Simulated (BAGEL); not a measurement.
# S2O (Disulfur monoxide) at FCI/STO-3G (density fitting with cc-pvqz-jkfit)

What is the vertical ionisation energy of S2O (Disulfur monoxide) at FCI/STO-3G (density fitting with cc-pvqz-jkfit)? 

The results are computed with BAGEL 1.2.2.

2 further runs of the same task are left out: 2 that didn't finish. Runs told in other sessions of the task aren't counted.

**What is known from experiment.**

The species is the bent gas-phase molecule with the atom order S–S–O; all the values are compiled ones from reference works. Its geometry comes from infrared and microwave spectroscopy and is given under several definitions of structure, which treat zero-point vibration differently and so need not coincide. The S–O distance is 1.45621 ± 0.00013 Å as the equilibrium value r_e, 1.4554 ± 0.0003 Å in the mass-dependent structure r_m^ρ, 1.4586 ± 0.0019 Å in the substitution structure r_s and 1.457 ± 0.015 Å in the effective structure r_0 [4]. These span about 0.003 Å, and the gap of 0.0008 Å between r_e and r_m^ρ exceeds their combined uncertainties. For comparison with a computed energy minimum, r_e is the appropriate S–O distance, since the other three are not defined at the minimum. The S–S distance is 1.8840 ± 0.0002 Å (r_m^ρ), 1.8852 ± 0.0022 Å (r_s) and 1.887 ± 0.012 Å (r_0) [4], three values that agree within their uncertainties. Of these, r_m^ρ is designed to approximate the equilibrium distance most closely, but the S–O results show that it can depart from r_e by more than its quoted error. The S–S–O angle depends little on the definition: it is 117.876 ± 0.004° at equilibrium, 117.89 ± 0.01° for r_m^ρ, 117.91 ± 0.17° for r_s and 118.01 ± 0.43° for r_0 [4], while another compilation gives an r_0 angle of 118° [3].

The rotational constants from rotational spectroscopy, in the A-reduction, are A = 41915.44 MHz, B = 5059.1 MHz and C = 4507.16 MHz [6]. A second compilation lists A₀ = 1.398 cm⁻¹, B₀ = 0.169 cm⁻¹ and C₀ = 0.150 cm⁻¹ for the ground vibrational level [3], and the two sets agree after conversion of units, to the digits given. With B and C close together and A much larger, the molecule is a near-prolate asymmetric top. The total electric dipole moment is 1.47 D [5]. The first ionisation energy of the SSO isomer is 10.584 ± 0.005 eV [2]. The enthalpy of formation of the ideal gas from the elements at 0 K is −12.75 ± 0.25 kcal/mol [1]. This enthalpy includes the molecule's zero-point energy, roughly 3 kcal/mol, which has to be added to a static electronic energy, with the corresponding terms for the elements, before the two are compared.

Sources

[1] a printed reference work, on enthalpies of formation of small gas molecules
[2] a printed reference work, on ionisation energies of gas-phase atoms and small molecules
[3] a printed reference work, on rotational constants and geometry of small molecules
[4] a printed reference work, on Structures of small inorganic molecules from spectroscopy
[5] a printed reference work, on electric dipole moments of small molecules
[6] a printed reference work, on rotational and centrifugal distortion constants of asymmetric rotors

The runs below aren't set against these values.

### 1 Starting point

S2O: 3 atoms, total charge 0, spin state singlet. As SMILES, `O=S=S`. The coordinates come from a PBE0-D4/def2-TZVP relaxation.

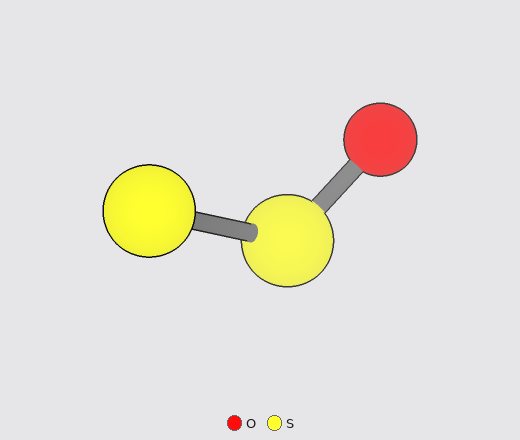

The structure, seen from a chosen angle (oxygen red, sulfur yellow).

### 2 The energy at FCI/STO-3G (density fitting with cc-pvqz-jkfit)

The input, fci.json:

```json
{ "bagel" : [

{
  "title" : "molecule",
  "basis" : "sto-3g",
  "df_basis" : "cc-pvqz-jkfit",
  "angstrom" : true,
  "geometry" : [
    { "atom" : "O", "xyz" : [    0.451630,    1.204020,    0.493170 ] },
    { "atom" : "S", "xyz" : [    0.529120,   -0.205510,    0.148940 ] },
    { "atom" : "S", "xyz" : [   -0.980740,   -0.998510,   -0.642110 ] }
  ]
},
{
  "title" : "hf"
},
{
  "title" : "fci",
  "nstate" : 1,
  "ncore" : 11
}

]}
```

On the command line:

```sh
BAGEL_NUM_THREADS=1 BAGEL fci.json > fci.out
```

Output:

```text
* using 1 threads per process

  ===============================================================
  ===============================================================

  *** Geometry ***

  { "atom" : "O", "xyz" : [      0.853457,      2.275268,      0.931956 ] },
  { "atom" : "S", "xyz" : [      0.999892,     -0.388358,      0.281456 ] },
  { "atom" : "S", "xyz" : [     -1.853330,     -1.886910,     -1.213412 ] },

  Number of auxiliary basis functions:      402

  Since a DF basis is specified, we compute 2- and 3-index integrals:
    o Being stored without compression. Storage requirement is 0.002 GB

  Number of basis functions:       23
  Number of electrons      :       40

    * METHOD: MOLECULE                             0.10

  *** RHF ***

  === Nuclear Repulsion ===
   142.3417242412

      * DIIS with orbital gradients will be used.

  === RHF iteration (sto-3g) ===
      0       -859.86115767          0.02712963           0.01
      1       -859.97081670          0.01449088           0.01
      2       -859.99894864          0.00386761           0.01
      3       -860.00228109          0.00121697           0.01
      4       -860.00281696          0.00037602           0.01
      5       -860.00296208          0.00022036           0.01
      6       -860.00300848          0.00006098           0.01
      7       -860.00301050          0.00001877           0.01
      8       -860.00301070          0.00000455           0.01
      9       -860.00301071          0.00000227           0.01
     10       -860.00301072          0.00000045           0.01
     11       -860.00301072          0.00000014           0.01
     12       -860.00301072          0.00000007           0.01
     13       -860.00301072          0.00000002           0.01
     14       -860.00301072          0.00000001           0.01
     15       -860.00301072          0.00000000           0.01
    * SCF iteration converged.

    * Permanent dipole moment:
           (   -0.462037,     0.272994,    -0.105237) a.u.

    * METHOD: HF                                   0.19

  ---------------------------
        FCI calculation
  ---------------------------

  Performs exactly the same way as Knowles & Handy 1984 CPL

  o alpha-beta strings
      length:           440
  o size of the space
      determinant space:  48400
      spin-adapted space: 15730

  o single displacement lists (alpha)
      length:          7920
  o single displacement lists (beta)
      length:          7920

     guess   0:   closed 111111111...         open ............

  === FCI iteration ===

      0  0      -860.00301072     2.17e-03      0.06
      1  0      -860.14307971     1.18e-03      0.06
      2  0      -860.17328171     6.71e-04      0.06
      3  0      -860.18209302     3.89e-04      0.06
      4  0      -860.18508195     2.34e-04      0.06
      5  0      -860.18635364     1.32e-04      0.07
      6  0      -860.18673877     7.30e-05      0.07
      7  0      -860.18683568     3.63e-05      0.07
      8  0      -860.18686114     1.80e-05      0.07
      9  0      -860.18686799     1.02e-05      0.07
     10  0      -860.18686994     5.33e-06      0.07
     11  0      -860.18687052     2.53e-06      0.06
     12  0      -860.18687065     1.31e-06      0.06
     13  0      -860.18687068     6.43e-07      0.06
     14  0      -860.18687069     3.23e-07      0.07
     15  0      -860.18687069     1.68e-07      0.06
     16  0      -860.18687069     8.09e-08      0.07
     17  0      -860.18687069     3.84e-08      0.07
     18  0      -860.18687069     1.86e-08      0.07
     19  0      -860.18687069     7.99e-09      0.07
    ** throwing out 1 trial vectors **
     20  0      -860.18687069     3.98e-09      0.07
    ** throwing out 1 trial vectors **
     21  0      -860.18687069     2.05e-09      0.06
    ** throwing out 1 trial vectors **
     22  0      -860.18687069     9.99e-10      0.06
    ** throwing out 1 trial vectors **
     23  0      -860.18687069     5.37e-10      0.06
    ** throwing out 1 trial vectors **
     24  0      -860.18687069     2.71e-10      0.07
    ** throwing out 1 trial vectors **
     25  0      -860.18687069     1.64e-10      0.07
    ** throwing out 1 trial vectors **
     26  0      -860.18687069     1.02e-10      0.07
    ** throwing out 1 trial vectors **
     27  0 *    -860.18687069     5.16e-11      0.06

     * ci vector, state   0, <S^2> = 0.0000
       222222222...    -0.8820357233
       22222222.2..     0.3082585447
       222222a2bab.    -0.0795173654
       222222b2aba.    -0.0795173654
       2222b2222a..    -0.0791985851
       2222a2222b..    -0.0791985851
       2222.22222..     0.0657056054
       222222a22.b.     0.0640126090
       222222b22.a.     0.0640126090
       222222a2abb.    -0.0591427593
       222222b2baa.    -0.0591427593
       22222222ab..     0.0561894040
       22222222ba..     0.0561894040
       2222b222a2..     0.0533496589
       2222a222b2..     0.0533496589
       222222.22.2.     0.0523148726

    * METHOD: FCI                                  1.89

  ===============================================================
```

It took 2.3 s on 1 thread of Arm Neoverse V1, shared host.

### 3 The doublet cation at the same level

The input, input.json:

```json
{ "bagel": [

{
  "title": "molecule",
  "basis": "sto-3g",
  "df_basis": "cc-pvqz-jkfit",
  "angstrom": "true",
  "geometry": [
    { "atom": "O", "xyz": [       0.451630,       1.204020,       0.493170 ] },
    { "atom": "S", "xyz": [       0.529120,      -0.205510,       0.148940 ] },
    { "atom": "S", "xyz": [      -0.980740,      -0.998510,      -0.642110 ] }
  ]
},

{ "title": "hf", "charge": 2 },

{ "title": "fci", "nstate": 1, "charge": 1, "ncore": 11, "nspin": 1 }

]}
```

On the command line:

```sh
BAGEL_NUM_THREADS=1 BAGEL input.json > input.out
```

Output:

```text
* using 1 threads per process

  ===============================================================
  ===============================================================

  *** Geometry ***

  { "atom" : "O", "xyz" : [      0.853457,      2.275268,      0.931956 ] },
  { "atom" : "S", "xyz" : [      0.999892,     -0.388358,      0.281456 ] },
  { "atom" : "S", "xyz" : [     -1.853330,     -1.886910,     -1.213412 ] },

  Number of auxiliary basis functions:      402

  Since a DF basis is specified, we compute 2- and 3-index integrals:
    o Being stored without compression. Storage requirement is 0.002 GB

  Number of basis functions:       23
  Number of electrons      :       40

    * METHOD: MOLECULE                             0.10

  *** RHF ***

  === Nuclear Repulsion ===
   142.3417242412

      * DIIS with orbital gradients will be used.

  === RHF iteration (sto-3g) ===
      0       -858.98578457          0.02969405           0.01
      1       -858.82268344          0.05505363           0.01
      2       -859.13989186          0.00820686           0.01
[... 17 lines of this table left out ...]
     20       -859.17935141          0.00000001           0.01
    * SCF iteration converged.

    * Permanent dipole moment:
           (    0.480072,     0.601810,     0.344308) a.u.

    * METHOD: HF                                   0.24
[... 52 lines left out ...]
     32  0      -859.99184569     1.67e-09      0.17
    ** throwing out 1 trial vectors **
     33  0      -859.99184569     9.33e-10      0.17
    ** throwing out 1 trial vectors **
     34  0      -859.99184569     5.27e-10      0.17
    ** throwing out 1 trial vectors **
     35  0      -859.99184569     2.98e-10      0.17
    ** throwing out 1 trial vectors **
     36  0      -859.99184569     1.63e-10      0.17
    ** throwing out 1 trial vectors **
     37  0 *    -859.99184569     9.20e-11      0.16

     * ci vector, state   0, <S^2> = 0.7500
       22222222a...     0.7794616399
       2222222aab..     0.2914792179
       2222222baa..    -0.2130759768
       222222ab2a..     0.1790631538
       2222222.a2..     0.1567779325
       222222aa2b..     0.1474396312
       222222a22...    -0.1077413974
       222a222b2a..    -0.0920029560
       22222a22ab..     0.0871050141
       222a22222...     0.0832230963
       222222baaba.    -0.0798602198
       2222222aba..     0.0784032411
       22222b2aa2..    -0.0772761254
       22222b22aa..    -0.0766765435
       222a222a2b..    -0.0760366221
       22222.22a2..     0.0708912371
       22222a2ba2..    -0.0646390963
       22222ba22a..     0.0551317630
       222222abaab.    -0.0546839437
       222222aaabb.     0.0517639548
       222b2222a.a.     0.0513099106
       222222.2a.2.     0.0512987755
       222222bbaaa.     0.0500489277

    * METHOD: FCI                                  6.36

  ===============================================================
```

It took 6.9 s on 1 thread of Arm Neoverse V1, shared host; peak memory 0.21 GiB.

### 4 Results

Level: FCI/STO-3G (density fitting with cc-pvqz-jkfit), 11 core orbitals frozen.

```
                                          quantity          value
                         singlet S2O: total energy  -860.18687 Eh
                      doublet cation: total energy  -859.99185 Eh
vertical ionisation energy (to the doublet cation)       5.307 eV
```

**Reading.** Removing an electron at fixed nuclei costs 5.31 eV (512 kJ/mol). In a minimal basis such a difference can be off by several eV, whatever the method.
